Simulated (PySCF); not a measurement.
# AsH₃: NMR shieldings, spin-spin couplings, relativistic core levels

Aim: compute the NMR shieldings, spin-spin couplings, relativistic core levels of AsH₃ (`[AsH3]`).

Programs: PySCF 2.14.0, with routines of our own; each step states its level. All values are computed. Atoms count from 0.

**What is known from experiment.**

The values below, all compiled in reference works, refer to gaseous AsH₃ unless AsD₃ is named. The equilibrium As–H distance from microwave and infrared spectroscopy is 1.511 Å, with an equilibrium H–As–H angle of 92.1° [7]; this geometry is the direct counterpart of an optimised structure. Other compiled distances are 152 pm [6] and 1.5192 ± 0.002 Å, the latter being the lower end of a reported range [5]. Other values for the angle are 91.8° [8] and 91.6° [9]. A rotational constant of 3.723 cm⁻¹ is also listed [15], but it is an old value and lies below the usual B₀, near 3.75 cm⁻¹. The dipole moment is given as 0.22 D [13], which agrees with the usual value, and as 0.20 D [14], which is slightly low. The ⁷⁵As quadrupole coupling constant e²Qq is −160.1 ± 0.4 MHz in AsH₃ and −165.9 ± 0.4 MHz in AsD₃ [13]. Both are old values, and later work on AsH₃ gives a magnitude larger by roughly 2 to 3 MHz, well outside the quoted uncertainty.

The fundamentals of AsH₃ are listed as ν₁ = 2116, ν₂ = 905, ν₃ = 2123 and ν₄ = 1003 cm⁻¹ [13]. A second set, from infrared and Raman spectra of the gas, has ν₁ = 2122, ν₂ = 906 and ν₄ = 1005 cm⁻¹ [12]. For ν₁ the lower value is the closer to modern work, while both values of ν₄ are a few cm⁻¹ too high. For AsD₃ the fundamentals are ν₁ = 1523, ν₂ = 660, ν₃ = 1529 and ν₄ = 714 cm⁻¹ [13]. Anharmonicity matters most for the stretches: harmonic frequencies should lie above the observed ones by roughly 90 cm⁻¹ in AsH₃ and by about half as much in AsD₃. Ultraviolet photoelectron spectroscopy gives two sets of energies for ionisation from the 2a₁ orbital, which leaves the ion in its ²A₁ state. The adiabatic values are 9.89 ± 0.01 and 10.06 ± 0.03 eV, and the vertical ones 10.51 ± 0.01 and 10.58 ± 0.02 eV [11]. The adiabatic pair thus differs by 0.17 eV, far more than the stated uncertainties. For the ²E ion state the adiabatic and vertical energies are 11.9 ± 0.1 and 12.9 ± 0.1 eV [11]. The ultraviolet absorption of the neutral molecule has a maximum at 183 nm [10]. The enthalpy of formation from the elements at 298 K is 15.88 kcal/mol [1], also given as 15.9 kcal/mol [2]; at 0 K it is 17.70 kcal/mol [3]. The standard molar entropy at 298.15 K is 222.78 J/(mol K) [4]. The dissociation energy of the H₂As–H bond is listed as 319.2 kJ/mol [10], which is best read as a bond enthalpy near room temperature. A static well depth would be higher by roughly 20 kJ/mol, mainly because zero-point energy is lost when the bond breaks.

Sources

[1] a printed reference work, on standard thermochemical properties of inorganic compounds
[2] a printed reference work, on standard thermodynamic properties of elements and inorganic compounds
[3] a printed reference work, on standard thermochemical data for arsenic and barium compounds
[4] a printed reference work, on thermodynamic functions of common elements and compounds
[5] a printed reference work, on bonding and structure of organoarsenic and organoantimony compounds
[6] a printed reference work, on bonding and hybridisation in main-group hydrides
[7] a printed reference work, on gas-phase structures of small inorganic molecules
[8] a printed reference work, on bond lengths and angles of gas-phase molecules
[9] a printed reference work, on XH stretching frequencies of simple hydrides
[10] a printed reference work, on structure and properties of AH3 type molecules
[11] a printed reference work, on ultraviolet photoelectron ionization energies of small molecules
[12] a printed reference work, on spectroscopy and analysis of organoarsenic and related compounds
[13] a printed reference work, on properties of arsenic, antimony and bismuth trihydrides
[14] a printed reference work, on dipole moments and liquid properties of inorganic substances
[15] a printed reference work, on rotational constants and geometries of four-atomic molecules

The runs below aren't set against these values.

### Step 1. The starting structure

4 atoms, charge 0, multiplicity 1; geometry from: GFN2-xTB.

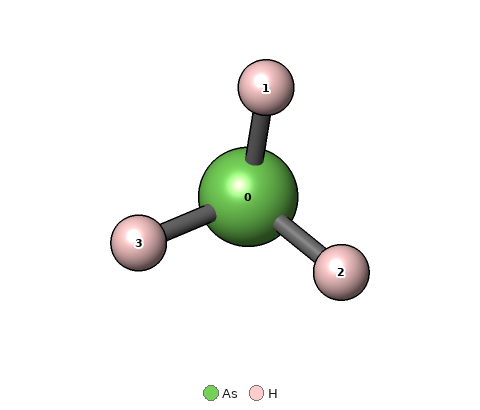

The starting geometry (arsenic green, hydrogen pink).

### Step 2. Geometry optimisation at PBE0-D3(BJ)/def2-SVP

Job settings and geometry (Å):

```
{"job": {"xc": "PBE0", "basis": "def2-SVP", "d3": "d3bj", "grid": 1, "maxiter": 30, "shake": 0.01, "kind": "geom"}, "charge": 0, "multiplicity": 1}
As     0.026160    -0.019300     0.654580
H     -0.157530     1.198560    -0.235080
H     -0.984490    -0.737430    -0.222960
H      1.153850    -0.467210    -0.229540
```

Started as:

```console
$ OMP_NUM_THREADS=1 python heavy_run.py task.json out
```

One launch serves the whole session: the jobs run in the order shown.

Log:

```text
step   0  E = -2237.10777983  max force = 0.007845
step   1  E = -2237.10861650  max force = 0.003501
step   2  E = -2237.10865430  max force = 0.000228
step   3  E = -2237.10865505  max force = 0.000023
optimisation converged
```

It took 2.4 s on 1 thread of Arm Neoverse V1, shared host; peak memory 0.25 GiB.

Step by step:

| step | energy from step 0 (eV) | largest force component (eV/Å) |
| --- | --- | --- |
| 0 | 0.0000 | 0.4034 |
| 1 | -0.0228 | 0.1800 |
| 2 | -0.0238 | 0.0117 |
| 3 | -0.0238 | 0.0012 |

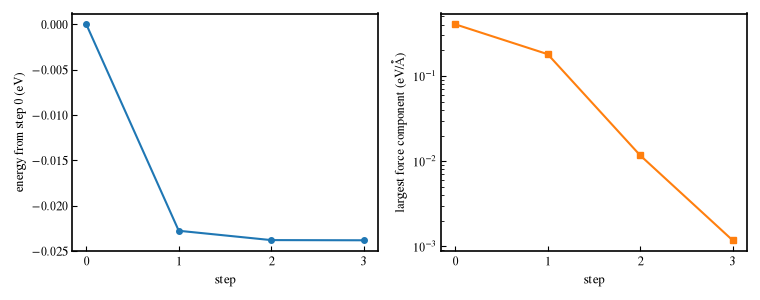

Energy and largest force along the relaxation.

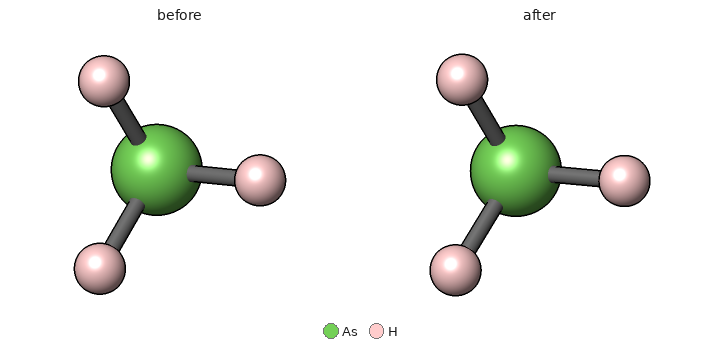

The geometry before (left) and after (right).

Distances of close pairs at the start and the end, largest changes first:

| bond | before (Å) | after (Å) | change (Å) |
| --- | --- | --- | --- |
| As0–H3 | 1.501 | 1.525 | +0.024 |
| As0–H2 | 1.519 | 1.525 | +0.006 |
| As0–H1 | 1.519 | 1.525 | +0.006 |

The end geometry stands in the next job.

| at the end point | value |
| --- | --- |
| point group (found at 0.08 Å tolerance) | C3v |
| rotational constants (GHz, main isotopes) | 111.8, 111.8, 104.2 |
| dipole moment (D) | 0.50 |

### Step 3. NMR shieldings: PBE0/pcJ-1 As:dyall-v2z, spin–orbit

Job settings and geometry (Å):

```
{"job": {"kind": "hnmr", "xc": "PBE0", "basis": {"default": "pcJ-1", "As": "dyall-v2z"}, "rel": "so"}, "charge": 0, "multiplicity": 1}
As     0.048499    -0.029665     0.648231
H     -0.140851     1.243620    -0.169535
H     -0.965981    -0.789434    -0.199980
H      1.206881    -0.486901    -0.231971
```

Method: PBE0/pcJ-1 As:dyall-v2z GIAO NMR shielding, X2C with spin-orbit coupling, screened-nuclear two-electron part, Gaussian nuclei, gas phase.

Log:

```text
spin-free SCF
coarse grid: 14752 points
cycle   1  E = -2262.3180645972  dE = -2.255e-01  |g| = 2.203e-01  |ddm| = 1.322e+00
cycle   2  E = -2262.3198757615  dE = -1.811e-03  |g| = 1.260e-01  |ddm| = 2.173e-01
cycle   3  E = -2262.3212298739  dE = -1.354e-03  |g| = 3.032e-02  |ddm| = 8.377e-02
cycle   4  E = -2262.3212722499  dE = -4.238e-05  |g| = 5.073e-03  |ddm| = 7.651e-03
cycle   5  E = -2262.3212767514  dE = -4.501e-06  |g| = 1.614e-03  |ddm| = 6.327e-03
final grid: 29192 points
cycle   6  E = -2262.3213895904  dE = -6.387e-09  |g| = 2.285e-03  |ddm| = 2.189e-03
cycle   7  E = -2262.3213894492  dE =  1.412e-07  |g| = 2.968e-03  |ddm| = 2.227e-03
cycle   8  E = -2262.3213899445  dE = -4.953e-07  |g| = 7.837e-05  |ddm| = 1.071e-03
cycle   9  E = -2262.3213899459  dE = -1.419e-09  |g| = 4.752e-05  |ddm| = 1.582e-04
converged SCF energy = -2262.3213899459
two-component SCF
cycle   1  E = -2262.2758294221  dE = -2.262e+03  |FDS-SDF| = 1.715e+01
cycle   2  E = -2262.3740127641  dE = -9.818e-02  |FDS-SDF| = 7.911e-02
cycle   3  E = -2262.3740840714  dE = -7.131e-05  |FDS-SDF| = 2.785e-03
cycle   4  E = -2262.3740857723  dE = -1.701e-06  |FDS-SDF| = 1.405e-03
cycle   5  E = -2262.3740859258  dE = -1.535e-07  |FDS-SDF| = 5.376e-04
cycle   6  E = -2262.3740859756  dE = -4.986e-08  |FDS-SDF| = 5.331e-05
cycle   7  E = -2262.3740859777  dE = -2.091e-09  |FDS-SDF| = 1.422e-05
converged, E = -2262.3740859777

Field gradients (au) and densities at the nuclei (bohr^-3)
atom        Vxx        Vyy        Vzz        centre      nuclear mean
  0 As     1.1783     1.1788    -2.3571      32763.481      32726.293
  1 H     -0.0691    -0.0791     0.1481          0.404          0.404
  2 H     -0.0691    -0.0791     0.1481          0.404          0.404
  3 H     -0.0691    -0.0791     0.1482          0.404          0.404
without picture change
  0 As                          -2.4251                     51330.255

Core orbital energies (eV)
atom   shell        mean    spread
  0 As 1s       -11764.844   0.000
  0 As 2s        -1506.264   0.000
  0 As 3s         -198.320   0.000
  0 As 4s          -18.126   0.000
  0 As 2p1/2     -1344.032   0.000
  0 As 2p3/2     -1307.595   0.024
  0 As 3p1/2      -143.412   0.000
  0 As 3p3/2      -138.311   0.084
  0 As 3d3/2       -44.405   0.098
  0 As 3d5/2       -43.677   0.133

Shielding tensors (ppm)
atom      isotropic    diamagn.    paramagn.     s11        s22        s33       span
  0 As     2136.60     2761.33     -624.73    2074.05    2167.84    2167.90      93.85
  1 H        30.02       28.29        1.73      23.25      26.24      40.58      17.33
  2 H        30.02       28.29        1.73      23.25      26.24      40.58      17.33
  3 H        30.02       28.27        1.75      23.25      26.24      40.58      17.33
```

Wall time 11 s (1 thread of Arm Neoverse V1, shared host); peak memory 0.62 GiB.

In short:

| quantity | value |
| --- | --- |
| energy from spin-orbit coupling | -0.0527 Eh |

### Step 4. Spin-spin couplings: PBE0/pcJ-1 As:dyall-v2z, spin–orbit

Job settings and geometry (Å):

```
{"job": {"kind": "hj", "xc": "PBE0", "basis": {"default": "pcJ-1", "As": "dyall-v2z"}, "rel": "so", "atoms": [0]}, "charge": 0, "multiplicity": 1}
As     0.048499    -0.029665     0.648231
H     -0.140851     1.243620    -0.169535
H     -0.965981    -0.789434    -0.199980
H      1.206881    -0.486901    -0.231971
```

Level: PBE0/pcJ-1 As:dyall-v2z indirect spin-spin coupling, X2C with spin-orbit coupling, screened-nuclear two-electron part, Gaussian nuclei, gas phase.

Log:

```text
spin-free SCF
coarse grid: 14752 points
cycle   1  E = -2262.3180645972  dE = -2.255e-01  |g| = 2.203e-01  |ddm| = 1.322e+00
cycle   2  E = -2262.3198757615  dE = -1.811e-03  |g| = 1.260e-01  |ddm| = 2.173e-01
cycle   3  E = -2262.3212298739  dE = -1.354e-03  |g| = 3.032e-02  |ddm| = 8.377e-02
cycle   4  E = -2262.3212722499  dE = -4.238e-05  |g| = 5.073e-03  |ddm| = 7.651e-03
cycle   5  E = -2262.3212767514  dE = -4.501e-06  |g| = 1.614e-03  |ddm| = 6.327e-03
final grid: 29192 points
cycle   6  E = -2262.3213895904  dE = -6.387e-09  |g| = 2.285e-03  |ddm| = 2.189e-03
cycle   7  E = -2262.3213894492  dE =  1.412e-07  |g| = 2.968e-03  |ddm| = 2.227e-03
cycle   8  E = -2262.3213899445  dE = -4.953e-07  |g| = 7.837e-05  |ddm| = 1.071e-03
cycle   9  E = -2262.3213899459  dE = -1.419e-09  |g| = 4.752e-05  |ddm| = 1.582e-04
converged SCF energy = -2262.3213899459
two-component SCF
cycle   1  E = -2262.2758294221  dE = -2.262e+03  |FDS-SDF| = 1.715e+01
cycle   2  E = -2262.3740127641  dE = -9.818e-02  |FDS-SDF| = 7.911e-02
cycle   3  E = -2262.3740840714  dE = -7.131e-05  |FDS-SDF| = 2.785e-03
cycle   4  E = -2262.3740857723  dE = -1.701e-06  |FDS-SDF| = 1.405e-03
cycle   5  E = -2262.3740859258  dE = -1.535e-07  |FDS-SDF| = 5.376e-04
cycle   6  E = -2262.3740859756  dE = -4.986e-08  |FDS-SDF| = 5.331e-05
cycle   7  E = -2262.3740859777  dE = -2.091e-09  |FDS-SDF| = 1.422e-05
converged, E = -2262.3740859777

Indirect spin-spin couplings
  i        j     bonds      J/Hz   K/1e19 T2/J   anisotropy/Hz
  0  75As   1   1H    1       25.48       12.35       234.5
  0  75As   2   1H    1       25.49       12.35       234.6
  0  75As   3   1H    1       25.54       12.38       234.5
```

It took 8.3 s on 1 thread of Arm Neoverse V1, shared host; peak memory 0.49 GiB.

Key values:

| quantity | value |
| --- | --- |
| energy from spin-orbit coupling | -0.0527 Eh |

### Step 5. Relativistic core levels: PBE0/pcJ-1 As:dyall-v2z, spin–orbit

Job settings and geometry (Å):

```
{"job": {"kind": "hxps", "xc": "PBE0", "basis": {"default": "pcJ-1", "As": "dyall-v2z"}, "rel": "so", "holes": [[0, "3d"]]}, "charge": 0, "multiplicity": 1}
As     0.048499    -0.029665     0.648231
H     -0.140851     1.243620    -0.169535
H     -0.965981    -0.789434    -0.199980
H      1.206881    -0.486901    -0.231971
```

Method: PBE0/pcJ-1 As:dyall-v2z core ionisation, delta-SCF with one localised hole, X2C with spin-orbit coupling, screened-nuclear two-electron part, Gaussian nuclei, gas phase.

Log:

```text
spin-free SCF
coarse grid: 14752 points
cycle   1  E = -2262.3180645972  dE = -2.255e-01  |g| = 2.203e-01  |ddm| = 1.322e+00
cycle   2  E = -2262.3198757615  dE = -1.811e-03  |g| = 1.260e-01  |ddm| = 2.173e-01
cycle   3  E = -2262.3212298739  dE = -1.354e-03  |g| = 3.032e-02  |ddm| = 8.377e-02
cycle   4  E = -2262.3212722499  dE = -4.238e-05  |g| = 5.073e-03  |ddm| = 7.651e-03
cycle   5  E = -2262.3212767514  dE = -4.501e-06  |g| = 1.614e-03  |ddm| = 6.327e-03
final grid: 29192 points
cycle   6  E = -2262.3213895904  dE = -6.387e-09  |g| = 2.285e-03  |ddm| = 2.189e-03
cycle   7  E = -2262.3213894492  dE =  1.412e-07  |g| = 2.968e-03  |ddm| = 2.227e-03
cycle   8  E = -2262.3213899445  dE = -4.953e-07  |g| = 7.837e-05  |ddm| = 1.071e-03
cycle   9  E = -2262.3213899459  dE = -1.419e-09  |g| = 4.752e-05  |ddm| = 1.582e-04
converged SCF energy = -2262.3213899459
two-component SCF
cycle   1  E = -2262.2758294221  dE = -2.262e+03  |FDS-SDF| = 1.715e+01
cycle   2  E = -2262.3740127641  dE = -9.818e-02  |FDS-SDF| = 7.911e-02
cycle   3  E = -2262.3740840714  dE = -7.131e-05  |FDS-SDF| = 2.785e-03
cycle   4  E = -2262.3740857723  dE = -1.701e-06  |FDS-SDF| = 1.405e-03
cycle   5  E = -2262.3740859258  dE = -1.535e-07  |FDS-SDF| = 5.376e-04
cycle   6  E = -2262.3740859756  dE = -4.986e-08  |FDS-SDF| = 5.331e-05
cycle   7  E = -2262.3740859777  dE = -2.091e-09  |FDS-SDF| = 1.422e-05
converged, E = -2262.3740859777

Field gradients (au) and densities at the nuclei (bohr^-3)
atom        Vxx        Vyy        Vzz        centre      nuclear mean
  0 As     1.1783     1.1788    -2.3571      32763.481      32726.293
  1 H     -0.0691    -0.0791     0.1481          0.404          0.404
  2 H     -0.0691    -0.0791     0.1481          0.404          0.404
  3 H     -0.0691    -0.0791     0.1482          0.404          0.404
without picture change
  0 As                          -2.4251                     51330.255

Core orbital energies (eV)
atom   shell        mean    spread
  0 As 1s       -11764.844   0.000
  0 As 2s        -1506.264   0.000
  0 As 3s         -198.320   0.000
  0 As 4s          -18.126   0.000
  0 As 2p1/2     -1344.032   0.000
  0 As 2p3/2     -1307.595   0.024
  0 As 3p1/2      -143.412   0.000
  0 As 3p3/2      -138.311   0.084
  0 As 3d3/2       -44.405   0.098
  0 As 3d5/2       -43.677   0.133

hole in 3d5/2 of atom 0
cycle   1  E = -2260.2665724289  dE = -2.260e+03  |FDS-SDF| = 1.931e+00
cycle   2  E = -2260.3179337252  dE = -5.136e-02  |FDS-SDF| = 2.180e+00
cycle   3  E = -2260.5710672974  dE = -2.531e-01  |FDS-SDF| = 1.333e-01
cycle   4  E = -2260.5732093675  dE = -2.142e-03  |FDS-SDF| = 1.195e-02
cycle   5  E = -2260.5732421745  dE = -3.281e-05  |FDS-SDF| = 1.797e-03
cycle   6  E = -2260.5732435729  dE = -1.398e-06  |FDS-SDF| = 6.029e-04
cycle   7  E = -2260.5732438696  dE = -2.967e-07  |FDS-SDF| = 3.115e-04
cycle   8  E = -2260.5732439814  dE = -1.118e-07  |FDS-SDF| = 1.089e-04
cycle   9  E = -2260.5732439977  dE = -1.626e-08  |FDS-SDF| = 1.020e-05
converged, E = -2260.5732439977

Core binding energies (eV)
atom   line    delta-SCF   -orbital   splitting
  0 As 3d5/2      48.937      43.68     0.729
```

Wall time 6.5 s (1 thread of Arm Neoverse V1, shared host); peak memory 0.53 GiB.

In short:

| quantity | value |
| --- | --- |
| energy from spin-orbit coupling | -0.0527 Eh |

### Step 6. NMR shieldings: PBE0/pcJ-1 As:dyall-v2z, non-relativistic

Job settings and geometry (Å):

```
{"job": {"kind": "hnmr", "xc": "PBE0", "basis": {"default": "pcJ-1", "As": "dyall-v2z"}, "rel": "nr"}, "charge": 0, "multiplicity": 1}
As     0.048499    -0.029665     0.648231
H     -0.140851     1.243620    -0.169535
H     -0.965981    -0.789434    -0.199980
H      1.206881    -0.486901    -0.231971
```

With the program's defaults for keys left out, this is: PBE0/pcJ-1 As:dyall-v2z GIAO NMR shielding, non-relativistic, Gaussian nuclei, gas phase.

Log:

```text
non-relativistic SCF
coarse grid: 14752 points
cycle   1  E = -2237.3727978921  dE = -1.550e+01  |g| = 1.873e+00  |ddm| = 1.399e+00
cycle   2  E = -2237.3731358155  dE = -3.379e-04  |g| = 9.061e-01  |ddm| = 2.255e-01
cycle   3  E = -2237.3912119292  dE = -1.808e-02  |g| = 4.410e-01  |ddm| = 2.171e-01
cycle   4  E = -2237.3987315489  dE = -7.520e-03  |g| = 3.168e-02  |ddm| = 1.179e-01
cycle   5  E = -2237.3988520285  dE = -1.205e-04  |g| = 5.440e-03  |ddm| = 3.226e-02
cycle   6  E = -2237.3988614424  dE = -9.414e-06  |g| = 2.722e-04  |ddm| = 7.118e-03
final grid: 29192 points
cycle   7  E = -2237.3988677490  dE = -9.970e-09  |g| = 2.721e-04  |ddm| = 3.675e-04
cycle   8  E = -2237.3988677511  dE = -2.039e-09  |g| = 2.962e-04  |ddm| = 2.021e-04
cycle   9  E = -2237.3988677554  dE = -4.341e-09  |g| = 1.895e-05  |ddm| = 7.106e-05
converged SCF energy = -2237.3988677554
check of the scalar solution
cycle   1  E = -2237.3988677554  dE = -2.237e+03  |FDS-SDF| = 1.895e-05
cycle   2  E = -2237.3988677555  dE = -6.366e-11  |FDS-SDF| = 1.450e-05
converged, E = -2237.3988677555

Field gradients (au) and densities at the nuclei (bohr^-3)
atom        Vxx        Vyy        Vzz        centre      nuclear mean
  0 As     1.1713     1.1717    -2.3430      24444.190      24427.568
  1 H     -0.0705    -0.0809     0.1514          0.405          0.405
  2 H     -0.0705    -0.0809     0.1514          0.405          0.405
  3 H     -0.0705    -0.0809     0.1514          0.405          0.405

Core orbital energies (eV)
atom   shell        mean    spread
  0 As 1s       -11596.349   0.000
  0 As 2s        -1467.531   0.000
  0 As 3s         -191.967   0.000
  0 As 4s          -17.820   0.000
  0 As 2p        -1310.901   0.038
  0 As 3p         -138.619   0.129
  0 As 3d          -45.068   0.165

Shielding tensors (ppm)
atom      isotropic    diamagn.    paramagn.     s11        s22        s33       span
  0 As     1912.66     2876.57     -963.91    1833.63    1952.14    1952.21     118.57
  1 H        28.94       28.49        0.45      22.44      23.48      40.90      18.46
  2 H        28.94       28.49        0.45      22.44      23.48      40.90      18.46
  3 H        28.94       28.47        0.47      22.44      23.48      40.90      18.46
```

Wall time 3 s (1 thread of Arm Neoverse V1, shared host); peak memory 0.53 GiB.

### Step 7. Spin-spin couplings: PBE0/pcJ-1 As:dyall-v2z, non-relativistic

Job settings and geometry (Å):

```
{"job": {"kind": "hj", "xc": "PBE0", "basis": {"default": "pcJ-1", "As": "dyall-v2z"}, "rel": "nr", "atoms": [0]}, "charge": 0, "multiplicity": 1}
As     0.048499    -0.029665     0.648231
H     -0.140851     1.243620    -0.169535
H     -0.965981    -0.789434    -0.199980
H      1.206881    -0.486901    -0.231971
```

Level: PBE0/pcJ-1 As:dyall-v2z indirect spin-spin coupling, non-relativistic, Gaussian nuclei, gas phase.

Log:

```text
non-relativistic SCF
coarse grid: 14752 points
cycle   1  E = -2237.3727978921  dE = -1.550e+01  |g| = 1.873e+00  |ddm| = 1.399e+00
cycle   2  E = -2237.3731358155  dE = -3.379e-04  |g| = 9.061e-01  |ddm| = 2.255e-01
cycle   3  E = -2237.3912119292  dE = -1.808e-02  |g| = 4.410e-01  |ddm| = 2.171e-01
cycle   4  E = -2237.3987315489  dE = -7.520e-03  |g| = 3.168e-02  |ddm| = 1.179e-01
cycle   5  E = -2237.3988520285  dE = -1.205e-04  |g| = 5.440e-03  |ddm| = 3.226e-02
cycle   6  E = -2237.3988614424  dE = -9.414e-06  |g| = 2.722e-04  |ddm| = 7.118e-03
final grid: 29192 points
cycle   7  E = -2237.3988677490  dE = -9.970e-09  |g| = 2.721e-04  |ddm| = 3.675e-04
cycle   8  E = -2237.3988677511  dE = -2.039e-09  |g| = 2.962e-04  |ddm| = 2.021e-04
cycle   9  E = -2237.3988677554  dE = -4.341e-09  |g| = 1.895e-05  |ddm| = 7.106e-05
converged SCF energy = -2237.3988677554
two-component SCF
cycle   1  E = -2237.3988677554  dE = -2.237e+03  |FDS-SDF| = 1.895e-05
cycle   2  E = -2237.3988677555  dE = -8.959e-11  |FDS-SDF| = 1.450e-05
converged, E = -2237.3988677555

Indirect spin-spin couplings
  i        j     bonds      J/Hz   K/1e19 T2/J   anisotropy/Hz
  0  75As   1   1H    1       55.44       26.86       192.4
  0  75As   2   1H    1       55.45       26.87       192.4
  0  75As   3   1H    1       55.49       26.89       192.4
```

Wall time 5.7 s (1 thread of Arm Neoverse V1, shared host); peak memory 0.53 GiB.

(Part 1 of 2 ends here.)
